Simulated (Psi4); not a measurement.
# SiH2 (SMILES [SiH2]): B3LYP/6-31G(d) (spherical functions)

Aim: the vertical ionisation energy of SiH2 at B3LYP/6-31G* (spherical functions), from 2 runs. 

Program for the calculation: Psi4 1.11.

**Experimental background.**

Silylene is a bent molecule with a singlet ground state, in which silicon keeps a lone pair of largely s character and binds the two hydrogens mainly through its p orbitals, so that the H–Si–H angle lies close to a right angle. Reference works give this angle as 92.5° [1] and, for the effective r₀ structure, 92.1° [4]; the Si–H bond length is given as 0.1516 nm [1].

The compiled rotational constants of the ground vibrational level are A₀ = 8.096 cm⁻¹, B₀ = 7.021 cm⁻¹ and C₀ = 3.700 cm⁻¹ [4]. Zero-point motion lowers them slightly, by roughly 2% or less, from the constants of the static equilibrium geometry.

The lone pair also governs the lowest singlet excitation, Ã ¹B₁ ← X̃¹A₁, which promotes one of its electrons into the empty out-of-plane p orbital. Laser-induced fluorescence in silane or disilane plasmas uses excitation at 580 nm [5]. This wavelength pumps a single vibronic band, and is neither an absorption maximum nor a vertical excitation energy.

For the energy of forming the molecule from the elements, a reference work gives an enthalpy of 273 ± 2 kJ/mol for the singlet at 298 K [3]. Older compiled values are lower: kinetic work is quoted at 243, 248, 254 ± 5 and 256 ± 5 kJ/mol [1], and another compilation gives 245.2 ± 15 kJ/mol at 298 K [2]. Later work supports a value near 273 kJ/mol, which is therefore the one to set beside a calculation. The comparison requires the singlet state, since the triplet lies well above it. As compiled figures, these values suit a general check of structure and energetics better than a fine test of method.

Sources

[1] a printed reference work, on structures and heats of formation of silylenes
[2] a printed reference work, on heats of formation of free radicals
[3] a printed reference work, on enthalpies of formation of free radicals
[4] a printed reference work, on rotational constants and geometry of small molecules
[5] a printed reference work, on laser-induced fluorescence detection of plasma species

The runs below aren't set against these values.

### 1 The system as given

SiH2 has 3 atoms, charge 0, and is taken as a singlet. As SMILES, `[SiH2]`. The shape is that of a PBE0-D4/def2-TZVP optimisation.

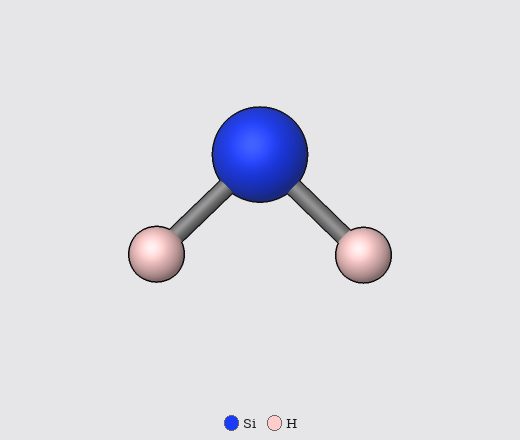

Viewed from a chosen angle; silicon blue, hydrogen pink.

### 2 Energy and forces at B3LYP/6-31G(d) (spherical functions)

h2si.json

```json
{
  "schema_name": "qcschema_input",
  "schema_version": 1,
  "molecule": {
    "schema_name": "qcschema_molecule",
    "schema_version": 2,
    "symbols": ["Si", "H", "H"],
    "geometry": [-0.92823347, 0.88552566, -0.4036455, 1.58793686, 1.09339554, 0.9873819, -0.65970339, -1.9789212, -0.5837364],
    "molecular_charge": 0,
    "molecular_multiplicity": 1,
    "fix_symmetry": "c1"
  },
  "driver": "gradient",
  "model": {
    "method": "b3lyp",
    "basis": "6-31G*"
  },
  "keywords": {
    "puream": true,
    "e_convergence": 1e-09,
    "d_convergence": 1e-08,
    "scf_type": "pk",
    "dft_radial_points": 99,
    "dft_spherical_points": 590,
    "scf_properties": ["MULLIKEN_CHARGES", "QUADRUPOLE", "MAYER_INDICES"]
  }
}
```

On the command line:

```bash
psi4 --qcschema h2si.json -n 1 --memory 2200MB
```

stdout:

```text
[...]
  Running in c1 symmetry.
[...]
  Nuclear repulsion =    9.956246047361175
[...]
  Multiplicity = 1
[...]
  Nalpha       = 8
  Nbeta        = 8
[...]
    Number of basis functions: 22
[...]
   @RKS iter   1:  -290.59497859672729   -3.67057e-01   5.82656e-03 DIIS/ADIIS
[...]
   @RKS iter   8:  -290.61134719822098    1.13687e-13   6.56159e-10 DIIS
[...]
    Orbital Energies [Eh]
    ---------------------
    Doubly Occupied:
       1A    -66.137861     2A     -5.296927     3A     -3.660660
       4A     -3.652006     5A     -3.649207     6A     -0.509940
       7A     -0.329751     8A     -0.242098
[...]
  @RKS Final Energy:  -290.61134719822098
   => Energetics <=
    Nuclear Repulsion Energy =              9.9562460473611747
    One-Electron Energy =                -421.7682811828505578
    Two-Electron Energy =                 138.6069725867479860
    DFT Exchange-Correlation Energy =     -17.4062846494795984
    Empirical Dispersion Energy =           0.0000000000000000
    VV10 Nonlocal Energy =                  0.0000000000000000
    Total Energy =                       -290.6113471982209830
[...]
 Multipole Moments:
 ------------------------------------------------------------------------------------
     Multipole            Electronic (a.u.)      Nuclear  (a.u.)        Total (a.u.)
 ------------------------------------------------------------------------------------
 L = 1.  Multiply by 2.5417464519 to convert [e a0] to [Debye]
 Dipole X            :         -1.2664204            1.3986185            0.1321980
 Dipole Y            :          1.1177769           -1.2344223           -0.1166454
 Dipole Z            :          0.0000000            0.0000000            0.0000000
 Magnitude           :                                                    0.1763022
 L = 2.  Multiply by 1.3450342976 to convert [e a0^2] to [Debye ang]
 Quadrupole XX       :        -20.5734772            7.8384854          -12.7349918
 Quadrupole XY       :          0.1703387            0.5657881            0.7361268
[...]
  Mulliken Charges: (a.u.)
   Center  Symbol    Alpha    Beta     Spin     Total
       1    SI     6.90567  6.90567  0.00000  0.18867
       2     H     0.54717  0.54717  0.00000 -0.09433
       3     H     0.54717  0.54717  0.00000 -0.09434
   Total alpha =  8.00000, Total beta =  8.00000, Total charge =  0.00000
  Mayer Bond Indices:
[...]
  -Total Gradient:
     Atom            X                  Y                   Z
    ------   -----------------  -----------------  -----------------
       1        0.001502525909    -0.001317806987     0.000000000000
       2       -0.001494242704    -0.000178610966     0.000000000000
       3       -0.000007990655     0.001496159767    -0.000000000000
[...]
```

The result, in JSON:

```text
{
 "driver": "gradient",
 "model": {
  "method": "b3lyp",
  "basis": "6-31G*"
 },
 "success": true,
 "return_result": [0.0015025259086382386, -0.0013178069874426462, 2.4838813090817997e-14, -0.0014942427042094752, -0.0001786109661717633, 6.239354552185936e-17, -7.990655134221432e-06, 0.001496159767162969, -2.334906265506306e-16],
 "properties": {
  "calcinfo_nbasis": 22,
  "calcinfo_nmo": 22,
  "calcinfo_nalpha": 8,
  "calcinfo_nbeta": 8,
  "calcinfo_natom": 3,
  "nuclear_repulsion_energy": 9.956246047361175,
  "return_energy": -290.611347198221,
  "return_gradient": [0.0015025259086382386, -0.0013178069874426462, 2.4838813090817997e-14, -0.0014942427042094752, -0.0001786109661717633, 6.239354552185936e-17, -7.990655134221432e-06, 0.001496159767162969, -2.334906265506306e-16],
  "scf_one_electron_energy": -421.76828118285056,
  "scf_two_electron_energy": 138.606972586748,
  "scf_xc_energy": -17.4062846494796,
  "scf_dipole_moment": [0.13219802520099044, -0.11664539736267221, 2.8241870537925576e-15],
  "scf_total_energy": -290.611347198221,
  "scf_total_gradient": [0.0015025259086382386, -0.0013178069874426462, 2.4838813090817997e-14, -0.0014942427042094752, -0.0001786109661717633, 6.239354552185936e-17, -7.990655134221432e-06, 0.001496159767162969, -2.334906265506306e-16],
  "scf_iterations": 8
 }
}
```

Run time: 6.6 s. Hardware: 1 thread of AMD EPYC 7R43 (Zen 3), shared host; peak memory 0.31 GiB.

### 3 The doublet cation

job.py

```python
import psi4

psi4.set_memory('2200 MB')
psi4.set_num_threads(1)
psi4.set_output_file('output.dat', False)

geom = psi4.geometry("""
1 2
Si    -0.491200     0.468600    -0.213600
H      0.840300     0.578600     0.522500
H     -0.349100    -1.047200    -0.308900
symmetry c1
""")

psi4.set_options({
    'reference': 'uks',
    'puream': True,
    'e_convergence': 1e-09,
    'd_convergence': 1e-08,
    'scf_type': 'pk',
    'dft_radial_points': 99,
    'dft_spherical_points': 590,
    'maxiter': 100,
})

e, wfn = psi4.gradient("b3lyp/6-31G*", molecule=geom, return_wfn=True)
psi4.oeprop(wfn, "MULLIKEN_CHARGES", "WIBERG_LOWDIN_INDICES", "DIPOLE", title="B3LYP")
print('gradient / Eh bohr^-1')
print(e.np.round(6))
print(f'energy = {wfn.energy():.10f} Eh')
```

On the command line:

```bash
python job.py
```

output.dat, cut to the lines that bear on the results:

```text
[...]
  Running in c1 symmetry.
[...]
  Nuclear repulsion =    9.956246036569164
[...]
  Multiplicity = 2
[...]
  Nalpha       = 8
  Nbeta        = 7
[...]
    Number of basis functions: 22
[...]
   @UKS iter   1:  -290.25200535790231   -2.40840e-02   4.79609e-03 DIIS/ADIIS
[...]
   @UKS iter   9:  -290.26426588242913   -3.80851e-12   6.91254e-09 DIIS
[...]
   @S^2 Observed:                7.523296131E-01
[...]
  @UKS Final Energy:  -290.26426588242913
   => Energetics <=
    Nuclear Repulsion Energy =              9.9562460365691638
    One-Electron Energy =                -416.5136361216403884
    Two-Electron Energy =                 133.4715978932204905
    DFT Exchange-Correlation Energy =     -17.1784736905783646
    Empirical Dispersion Energy =           0.0000000000000000
    VV10 Nonlocal Energy =                  0.0000000000000000
    Total Energy =                       -290.2642658824290720
[...]
  -Total Gradient:
     Atom            X                  Y                   Z
    ------   -----------------  -----------------  -----------------
       1       -0.032004584640     0.028255198258    -0.000000000000
       2        0.007781630102    -0.023437958054     0.000000000000
       3        0.024223215536    -0.004817470663     0.000000000000
[...]
 Multipole Moments:
 ------------------------------------------------------------------------------------
     Multipole            Electronic (a.u.)      Nuclear  (a.u.)        Total (a.u.)
 ------------------------------------------------------------------------------------
 L = 1.  Multiply by 2.5417464519 to convert [e a0] to [Debye]
 Dipole X            :         -1.4598957            1.3986185           -0.0612773
 Dipole Y            :          1.2885107           -1.2344223            0.0540884
 Dipole Z            :         -0.0000000            0.0000000           -0.0000000
 Magnitude           :                                                    0.0817341
[...]
  Mulliken Charges: (a.u.)
   Center  Symbol    Alpha    Beta     Spin     Total
       1    SI     6.95818  6.20564  0.75254  0.83619
       2     H     0.52091  0.39718  0.12372  0.08191
       3     H     0.52091  0.39718  0.12373  0.08191
   Total alpha =  8.00000, Total beta =  7.00000, Total charge =  1.00000
  Wiberg Bond Indices using Orthogonal Lowdin Orbitals:
  Total Bond Index:
  Irrep: 1 Size: 3 x 3
[...]
```

Standard output:

```text
gradient / Eh bohr^-1
[[-0.032005  0.028255 -0.      ]
 [ 0.007782 -0.023438  0.      ]
 [ 0.024223 -0.004817  0.      ]]
energy = -290.2642658824 Eh
```

Run time: 8.7 s. Hardware: 1 thread of AMD EPYC 7R43 (Zen 3), shared host; peak memory 0.32 GiB.

### 4 Outcome

At B3LYP/6-31G* (spherical functions):

| quantity | value |
| --- | --- |
| singlet SiH2: total energy | -290.61135 Eh |
| singlet SiH2: dipole moment | 0.45 D |
| singlet SiH2: HOMO energy | -6.59 eV |
| singlet SiH2: LUMO energy | -3.24 eV |
| singlet SiH2: HOMO–LUMO gap | 3.35 eV |
| singlet SiH2: largest force on an atom | 0.103 eV/Å |
| doublet cation: total energy | -290.26427 Eh |
| doublet cation: HOMO energy (highest over α and β) | -15.62 eV |
| doublet cation: LUMO energy (lowest over α and β) | -12.25 eV |
| doublet cation: ⟨S²⟩ | 0.752 |
| doublet cation: largest force on an atom | 2.195 eV/Å |
| vertical ionisation energy (to the doublet cation) | 9.445 eV |

In words: The vertical ionisation energy comes to 9.44 eV (911 kJ/mol). −ε(HOMO) before ionisation, 6.59 eV, is 2.86 eV below this ionisation energy. Mulliken charges (singlet SiH2) run from -0.09 on H3 to +0.19 on Si1; they depend strongly on the basis. Mulliken charges (doublet cation) run from +0.08 on H2 to +0.84 on Si1; they depend strongly on the basis.
